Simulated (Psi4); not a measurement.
# HI (hydrogen iodide): OMP2/def2-TZVPPD (core potential)

What is the vertical singlet–triplet gap of HI (hydrogen iodide) at OMP2/def2-TZVPPD (core potential)? 

Program for the calculation: Psi4 1.11.

**What is known from experiment.**

Hydrogen iodide is a heteronuclear diatomic molecule, described here as a gas by values taken from reference works.

The equilibrium H–I distance from microwave spectroscopy is $1.6090$ Å [9]. Other compilations give $1.608$ Å for the vapour [8] and $1.61$ Å, the latter resting mainly on molecular spectroscopy [7].

Infrared spectroscopy of the vapour places the H–I stretch at $2230\ \mathrm{cm^{-1}}$ [8]. The harmonic stretching constant, from a compilation of 1950, is $2309.53\ \mathrm{cm^{-1}}$ [15]. These are different quantities: anharmonicity puts the observed transition about $80\ \mathrm{cm^{-1}}$ below the harmonic constant, and it is the latter that corresponds to a frequency obtained from the curvature of the potential at its minimum.

For dissociation into gaseous hydrogen and iodine atoms at $298$ K, compiled thermochemical data give $71.3\ \mathrm{kcal\,mol^{-1}}$ [1]. A bond enthalpy at the same temperature, compiled from spectroscopic or mass-spectrometric work, is $71.4 \pm 0.2\ \mathrm{kcal\,mol^{-1}}$ [2], and a further tabulated bond energy is $70.5\ \mathrm{kcal\,mol^{-1}}$ [3]. Relative to a static well depth computed without spin–orbit coupling, the dissociation enthalpy at $298$ K is lowered by roughly $7\ \mathrm{kcal\,mol^{-1}}$ through the spin–orbit stabilisation of the free iodine atom and by roughly $3\ \mathrm{kcal\,mol^{-1}}$ through zero-point motion, while thermal terms raise it by roughly $1\ \mathrm{kcal\,mol^{-1}}$.

The enthalpy of formation of the gas from the elements, with solid iodine as the reference state, is positive. Values at $298$ K are $25.94\ \mathrm{kJ\,mol^{-1}}$ [4] and $25.9\ \mathrm{kJ\,mol^{-1}}$ [5]; another compilation gives a standard value of $26.50 \pm 0.1\ \mathrm{kJ\,mol^{-1}}$ [6]. The difference of about $0.6\ \mathrm{kJ\,mol^{-1}}$ exceeds the uncertainty quoted with the last figure, which is the one to prefer; the two lower values are outdated.

The electric dipole moment is small, with listed magnitudes of $0.45$ D [10] and $0.44$ D [12]. A value in SI units, $1.47 \times 10^{-30}\ \mathrm{C\,m}$ [11], also corresponds to $0.44$ D.

The mean polarisability, expressed as a volume, is $5.45$ Å$^3$ in one compilation [11] and $5.40$ Å$^3$ in an older one [13]. Molar refraction gives $5.12$ Å$^3$ [14], an older value that is somewhat low.

In the deuterated molecule DI, the nuclear quadrupole coupling of $^{127}\mathrm{I}$ has an absolute value of $1823$ MHz [16].

Sources

[1] a printed reference work, on bond dissociation energies of gaseous molecules
[2] a printed reference work, on ionic radii and diatomic bond strengths tables
[3] a printed reference work, on bond properties of heteronuclear diatomic molecules
[4] a printed reference work, on standard thermodynamic data of elements and compounds
[5] a printed reference work, on standard enthalpies of formation of common compounds
[6] a printed reference work, on standard thermodynamic data of inorganic substances
[7] a printed reference work, on bond energies and bond lengths of simple molecules
[8] a printed reference work, on XH stretching frequencies of simple hydrides
[9] a printed reference work, on bond lengths and angles of gas-phase inorganic molecules
[10] a printed reference work, on molecular shape, bond polarity and dipole moments
[11] a printed reference work, on molecular dipole moments, polarizabilities and electron affinities
[12] a printed reference work, on bond lengths and dipole moments of small molecules
[13] a printed reference work, on heats of formation and intermolecular forces of molecules
[14] a printed reference work, on dipole moments and polarizabilities of small molecules
[15] a printed reference work, on vibrational spectra and constants of diatomic molecules
[16] a printed reference work, on nuclear quadrupole coupling in diatomic halides

The runs below aren't set against these values.

**1. The system as given**

The species is HI (2 atoms), typed as a singlet with charge 0. SMILES: `I`. Geometry: relaxed at PBE0-D4/def2-TZVP.

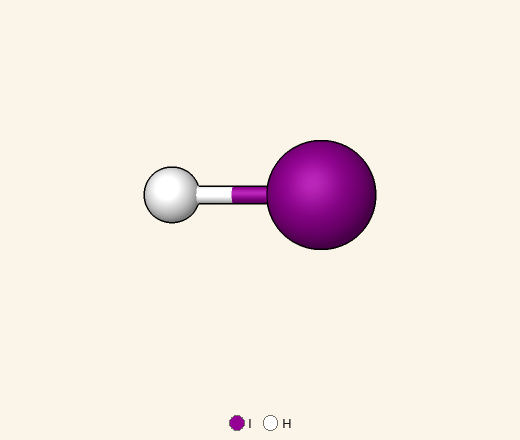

The structure, seen from a chosen angle (iodine purple, hydrogen white).

**2. The energy at OMP2/def2-TZVPPD (core potential)**

File hi.inp:

```
memory 1600 mb

molecule molecule1 {
  0 1
  I
  H 1 1.609958
  units angstrom
  symmetry c1
}

set {
  basis           def2-TZVPPD
  puream          true
  e_convergence   1e-09
  d_convergence   1e-08
  scf_type        pk
  num_frozen_docc 4
}

energy_value, wavefunction = energy('omp2', return_wfn=True)
```

Launch:

```
$ psi4 hi.inp hi.out -n 1
```

hi.out (excerpt; [...] marks lines left out):

```text
[...]
    !!!  WARNING: ECP capability is in beta. Please check occupations closely.  !!!
[...]
  Running in c1 symmetry.
[...]
  Nuclear repulsion =    8.217251795854303
[...]
  Multiplicity = 1
[...]
  Nalpha       = 13
  Nbeta        = 13
[...]
    Number of basis functions: 76
[...]
   @RHF iter   2:  -297.21185535239863   -1.85512e-01   4.85299e-03 DIIS/ADIIS
[...]
   @RHF iter  11:  -297.24284068683579   -8.64020e-12   1.27084e-08 DIIS
[...]
	DF-MP2 Total Energy (a.u.)         :  -297.75160214868140
[...]
	DF-MP2 Total Energy (a.u.)         :  -297.76033801198395
[...]
	DF-OMP2 Total Energy (a.u.)        :  -297.76033801194768
[...]
```

Run time: 6.3 s. Hardware: 1 thread of Intel Xeon 6975P-C (Granite Rapids), shared host; peak memory 0.26 GiB.

**3. The triplet**

File hi.py:

```python
import psi4

psi4.set_memory('1600 MB')
psi4.set_num_threads(1)
psi4.set_output_file('hi.out', False)

geom = psi4.geometry("""
0 3
I     -1.29238370     0.46449468    -0.65422318
H      1.29238370    -0.46449468     0.65422318
units bohr
symmetry c1
""")

options = {'reference': 'uhf', 'puream': True, 'e_convergence': 1e-09, 'd_convergence': 1e-08, 'scf_type': 'pk', 'num_frozen_docc': 4, 'maxiter': 200}
psi4.set_options(options)

result, w = psi4.energy('omp2/def2-TZVPPD', return_wfn=True)
print(f'omp2/def2-TZVPPD energy: {result:.10f} Eh')
```

Launch:

```
$ python hi.py
```

hi.out (excerpt; [...] marks lines left out):

```text
[...]
    !!!  WARNING: ECP capability is in beta. Please check occupations closely.  !!!
[...]
  Running in c1 symmetry.
[...]
  Nuclear repulsion =    8.217251165212911
[...]
  Multiplicity = 3
[...]
  Nalpha       = 14
  Nbeta        = 12
[...]
    Number of basis functions: 76
[...]
   @UHF iter   2:  -297.05449246295552   -1.41116e-01   3.85395e-03 ADIIS/DIIS
[...]
   @UHF iter  14:  -297.07390948366702   -2.82910e-10   3.53404e-08 DIIS
[...]
   @S^2 Observed:                2.018414747E+00
[...]
	DF-SCS-MP2 Total Energy (a.u.)     :  -297.50503486323964
[...]
	DF-MP2 Total Energy (a.u.)         :  -297.56125669375672
[...]
	DF-SCS-OMP2 Total Energy (a.u.)    :  -297.51125676585434
	DF-SOS-OMP2 Total Energy (a.u.)    :  -297.44987033857507
	DF-SCS(N)-OMP2 Total Energy (a.u.) :  -297.39448161628633
[...]
	DF-OMP2 Total Energy (a.u.)        :  -297.57077811060822
[...]
```

The script printed:

```text
Memory set to   1.490 GiB by Python driver.
  Threads set to 1 by Python driver.
omp2/def2-TZVPPD energy: -297.5707781106 Eh
```

Run time: 13 s. Hardware: 1 thread of Intel Xeon 6975P-C (Granite Rapids), shared host; peak memory 0.25 GiB.

**4. Outcome**

At OMP2/def2-TZVPPD (core potential), 4 core orbitals frozen:

| quantity | value |
| --- | --- |
| singlet: total energy | -297.76034 Eh |
| singlet: HOMO energy (Hartree–Fock orbitals) | -10.54 eV |
| singlet: LUMO energy (Hartree–Fock orbitals) | 1.41 eV |
| singlet: HOMO–LUMO gap (Hartree–Fock orbitals) | 11.95 eV |
| singlet: correlation energy (4 core orbitals frozen) | -517.5 mEh |
| triplet: total energy | -297.57078 Eh |
| triplet: HOMO energy (Hartree–Fock orbitals) (highest over α and β) | -5.59 eV |
| triplet: LUMO energy (Hartree–Fock orbitals) (lowest over α and β) | -1.93 eV |
| triplet: correlation energy (4 core orbitals frozen) | -496.9 mEh |
| triplet: ⟨S²⟩ | 2.018 |
| vertical energy of the triplet above the singlet | 5.158 eV |

**Reading.** At this shape the triplet lies 5.16 eV (119 kcal/mol) above the singlet.
